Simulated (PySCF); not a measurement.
# Cl2 (chlorine): levels of theory compared

Aim: a comparison of 5 runs (HF/def2-SVP, PBE0/def2-SVP, B3LYP/6-31G*, CAM-B3LYP/cc-pVTZ, CCSD/3-21G) of Cl2 (chlorine). The job is set up through a Python script.

The results are computed with PySCF 2.14.0.

**Experimental background.**

Molecular chlorine, $\mathrm{Cl_2}$: measured properties

Chlorine is a diatomic gas under ordinary conditions. The values below are compiled ones from reference works and describe the gaseous molecule.

Spectroscopy gives an equilibrium bond length of $0.1989\ \mathrm{nm}$ [7]. Another compilation has $1.99\ \text{Å}$ [2], and an old value from band spectra is $1.98\ \text{Å}$ [8]. The harmonic constant of the stretching vibration is listed as $559.7\ \mathrm{cm^{-1}}$ [2]. An older spectroscopic value of $564.9\ \mathrm{cm^{-1}}$ [7] is doubtful, since it lies above the usual harmonic constant of about $560\ \mathrm{cm^{-1}}$, and the observed fundamental is lower still.

The spectroscopic dissociation energy $D_0$ is $2.481\ \mathrm{eV}$ [7]. The bond dissociation energy at $298\ \mathrm{K}$, from thermochemical data, is $58.2\ \mathrm{kcal/mol}$ [5], or about $2.5\ \mathrm{eV}$; the same figure is also tabulated simply as the bond energy [6]. The value at $298\ \mathrm{K}$ is expected to exceed $D_0$ by about $0.04\ \mathrm{eV}$, because it includes the thermal enthalpy of the atoms and the molecule. A static calculation without spin-orbit coupling should give a well deeper than $D_0$ by roughly $0.1\ \mathrm{eV}$, about one third of it from zero-point energy and the rest from the spin-orbit lowering of the two free atoms.

The first ionization energy is given as $11.48 \pm 0.01\ \mathrm{eV}$ [1] and as $11.50\ \mathrm{eV}$ [2]. For the electron affinity there are two older values, $2.44\ \mathrm{eV}$ [13] and $2.5\ \mathrm{eV}$ [12]. Both are close to the accepted adiabatic affinity of about $2.4\ \mathrm{eV}$; the vertical affinity is much smaller, as the bond lengthens considerably in the anion.

The mean polarizability volume is $4.50\ \text{Å}^3$ from molar refraction [11]. Other compiled values are $4.6 \times 10^{-30}\ \mathrm{m^3}$ [10] and an older $46.1 \times 10^{-25}\ \mathrm{cm^3}$ [9], which agree with each other at about $4.6\ \text{Å}^3$.

The molar heat capacity of the gas at constant pressure is $34.13\ \mathrm{J\,K^{-1}\,mol^{-1}}$ at $288.15\ \mathrm{K}$ and $1\ \mathrm{atm}$ [4]. At constant volume it is $6.01\ \mathrm{cal\,K^{-1}\,mol^{-1}}$ at room temperature [3], slightly below the usual value of roughly $6.1$ in the same unit.

Sources

[1] a printed reference work, on ionization potentials of molecular species
[2] a printed reference work, on atomic polarizabilities and spectroscopic constants of diatomic molecules
[3] a printed reference work, on kinetic theory and specific heats of gases
[4] a printed reference work, on heat capacities of gases and energy equipartition
[5] a printed reference work, on bond dissociation energies of gaseous molecules
[6] a printed reference work, on lone pairs, electronegativity and diatomic bond energies
[7] a printed reference work, on molecular spectroscopy data for small molecules
[8] a printed reference work, on interatomic potentials and constants of diatomic molecules
[9] a printed reference work, on high-pressure gas chromatography with supercritical mobile phases
[10] a printed reference work, on induced dipole interactions and molecular polarizabilities
[11] a printed reference work, on dipole moments and polarizabilities of small molecules
[12] a printed reference work, on ionization and excitation processes in gas plasmas
[13] a printed reference work, on molecular dipole moments, polarizabilities and electron affinities

The runs below aren't set against these values.

## 1. The molecule

Cl2: 2 atoms, total charge 0, spin state singlet. SMILES: `ClCl`. The shape is that of a PBE0-D4/def2-TZVP optimisation.

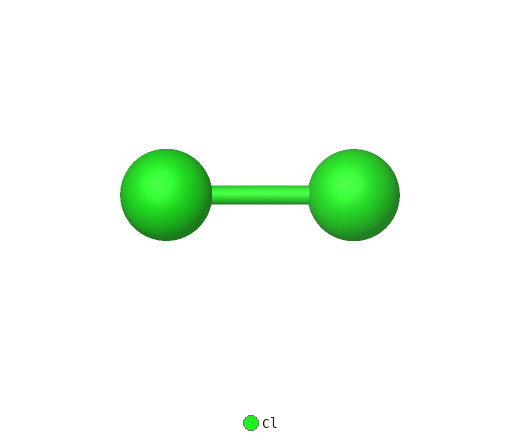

The structure, seen from a chosen angle (chlorine green).

## 2. Energy and forces at HF/def2-SVP (run 1)

input.py

```python
# ClCl
import pyscf.grad
from pyscf import gto, scf

mol = gto.M(
    atom='''
Cl     1.598122    -0.532147     0.819385
Cl    -1.598122     0.532147    -0.819385
''',
    charge=0,
    max_memory=1860,
    basis='def2-svp',
    unit='bohr',
    verbose=3,
)

mf = scf.RHF(mol)
mf.conv_tol = 1e-10
mf.kernel()
if not mf.converged:
    mf = mf.newton().run(mf.mo_coeff, mf.mo_occ)

energy = mf.e_tot
print('E(%s) = %.9f' % ('HF', energy))
grad = mf.Gradients().kernel()
mf.analyze()
```

Run with:

```
OMP_NUM_THREADS=1 python input.py
```

Standard output:

```text
converged SCF energy = -918.658523272832
E(HF) = -918.658523273
--------------- RHF gradients ---------------
         x                y                z
0 Cl    -0.0135973109     0.0045276695    -0.0069715783
1 Cl     0.0135973109    -0.0045276695     0.0069715783
----------------------------------------------
**** MO energy ****
MO #1   energy= -104.852544926328  occ= 2
MO #2   energy= -104.852499893349  occ= 2
MO #3   energy= -10.6140881941764  occ= 2
MO #4   energy= -10.6139595129127  occ= 2
MO #5   energy= -8.08960950114386  occ= 2
MO #6   energy= -8.08941738577901  occ= 2
MO #7   energy= -8.08401915488043  occ= 2
MO #8   energy= -8.08401915488042  occ= 2
MO #9   energy= -8.08401295712646  occ= 2
MO #10  energy= -8.08401295712646  occ= 2
MO #11  energy= -1.21966260018122  occ= 2
MO #12  energy= -1.00858246123393  occ= 2
MO #13  energy= -0.591944019398981 occ= 2
MO #14  energy= -0.567050345921338 occ= 2
MO #15  energy= -0.567050345921336 occ= 2
MO #16  energy= -0.440219497757497 occ= 2
MO #17  energy= -0.440219497757495 occ= 2
MO #18  energy= 0.0573886592464472 occ= 0
MO #19  energy= 0.594799949349866  occ= 0
MO #20  energy= 0.719855335815618  occ= 0
MO #21  energy= 0.78280537601734   occ= 0
MO #22  energy= 0.820771608376701  occ= 0
MO #23  energy= 0.820771608376707  occ= 0
MO #24  energy= 0.972861201579538  occ= 0
MO #25  energy= 0.972861201579541  occ= 0
MO #26  energy= 1.02559758165738   occ= 0
MO #27  energy= 1.02559758165739   occ= 0
MO #28  energy= 1.04910507229648   occ= 0
MO #29  energy= 1.0491050722965    occ= 0
MO #30  energy= 1.07849645628777   occ= 0
MO #31  energy= 1.07948175713409   occ= 0
MO #32  energy= 1.07948175713414   occ= 0
MO #33  energy= 1.29285036828746   occ= 0
MO #34  energy= 1.2928503682875    occ= 0
MO #35  energy= 1.33366306045173   occ= 0
MO #36  energy= 1.71466232001447   occ= 0
 ** Mulliken atomic charges  **
charge of    0Cl =      0.00000
charge of    1Cl =     -0.00000
Dipole moment(X, Y, Z, Debye):  0.00000, -0.00000,  0.00000
```

Wall time 1.1 s (1 thread of Intel Xeon at 2.70GHz, shared host); peak memory 0.12 GiB.

## 3. Energy and forces at PBE0/def2-SVP (run 2)

run.py

```python
# ClCl
from pyscf import gto, dft

mol = gto.M(
    atom='''
Cl     0.845690    -0.281600     0.433600
Cl    -0.845690     0.281600    -0.433600
''',
    charge=0,
    max_memory=1860,
    basis='def2-svp',
    verbose=4,
)

ks = dft.RKS(mol)
ks.xc = 'pbe0'
ks.conv_tol = 1e-10
ks.grids.level = 5
ks.kernel()
if not ks.converged:
    ks = ks.newton().run(ks.mo_coeff, ks.mo_occ)

etot = ks.e_tot
print('E = %.10f Eh' % etot)
grad = ks.nuc_grad_method().kernel()
dip = ks.dip_moment()
pop, q = ks.mulliken_pop()
```

Run with:

```
OMP_NUM_THREADS=1 python run.py
```

Standard output:

```text
PySCF version 2.14.0

[... 63 lines left out ...]
converged SCF energy = -919.761438396312
[... 10 lines left out ...]
Dipole moment(X, Y, Z, Debye):  0.00000, -0.00000,  0.00000
[... 39 lines left out ...]
charge of    1Cl =     -0.00000
```

Run time: 5.7 s. Hardware: 1 thread of Intel Xeon at 2.70GHz, shared host; peak memory 0.4 GiB.

Runs 3 to 4 aren't shown in full; the table further down has their settings and results.

## 4. The energy at CCSD/3-21G (run 5)

run.py

```python
from pyscf import gto, scf, cc

system = gto.M(
    atom=[
    ('Cl', (0.845690, -0.281600, 0.433600)),
    ('Cl', (-0.845690, 0.281600, -0.433600)),
],
    basis='3-21g',
    verbose=4,
    max_memory=1860,
)

mf = scf.RHF(system)
mf.conv_tol = 1e-10
mf.kernel()
if not mf.converged:
    mf = mf.newton().run(mf.mo_coeff, mf.mo_occ)

mycc = cc.CCSD(mf, frozen=10)
mycc.kernel()
e_final = mycc.e_tot
print(f'total energy: {e_final:.8f} hartree')
mf.analyze()
```

Run with:

```
OMP_NUM_THREADS=1 python run.py
```

Standard output:

```text
PySCF version 2.14.0

[... 50 lines left out ...]
converged SCF energy = -914.526282504213
[... 30 lines left out ...]
Two-electron Energy =                  426.512352599487144
[... 8 lines left out ...]
MO #5   energy= -8.03123623796805  occ= 2
[... 6 lines left out ...]
MO #12  energy= -1.02631959060718  occ= 2
[... 6 lines left out ...]
MO #19  energy= 0.629023173508856  occ= 0
[... 6 lines left out ...]
MO #26  energy= 0.862217773247226  occ= 0
[... 31 lines left out ...]
Dipole moment(X, Y, Z, Debye): -0.00000,  0.00000, -0.00000
```

It took 1.1 s on 1 thread of Intel Xeon at 2.70GHz, shared host; peak memory 0.12 GiB.

## 5. Overview of the runs

```tsv
run	level	integration grid	Cartesian functions	energy (Eh)	dipole moment (D) of the reference	HOMO energy (eV)	LUMO energy (eV)	wall time
1	HF/def2-SVP	–	no	-918.658523	0.00	-11.98	1.56	1.1 s
2	PBE0/def2-SVP	5	no	-919.761438	0.00	-8.50	-2.81	5.7 s
3	B3LYP/6-31G* (Cartesian functions)	5	yes	-920.348642	0.00	-8.40	-3.35	5.4 s
4	CAM-B3LYP/cc-pVTZ	5	no	-920.431732	0.00	-10.06	-1.79	20 s
5	CCSD/3-21G	–	no	-914.634584	0.00	-12.50	0.52	1.1 s
```

## 6. Outcome

| quantity | value |
| --- | --- |
| run 5: total energy | -914.63458 Eh |
| run 5: dipole moment (Hartree–Fock density) | 0.00 D |
| run 5: HOMO energy (Hartree–Fock orbitals) | -12.50 eV |
| run 5: LUMO energy (Hartree–Fock orbitals) | 0.52 eV |
| run 5: HOMO–LUMO gap (Hartree–Fock orbitals) | 13.02 eV |
| run 5: correlation energy (10 core orbitals frozen) | -108.3 mEh |
| run 5: T1 diagnostic | 0.006 |

In words: Over runs 1, 2, 3, 4 the HOMO–LUMO gap runs from 5.05 eV (B3LYP/6-31G*) to 13.54 eV (HF/def2-SVP). The two ends differ in method and basis. Totals of different functionals can't be ranked against each other. All runs together took 33 s, the longest 20 s.
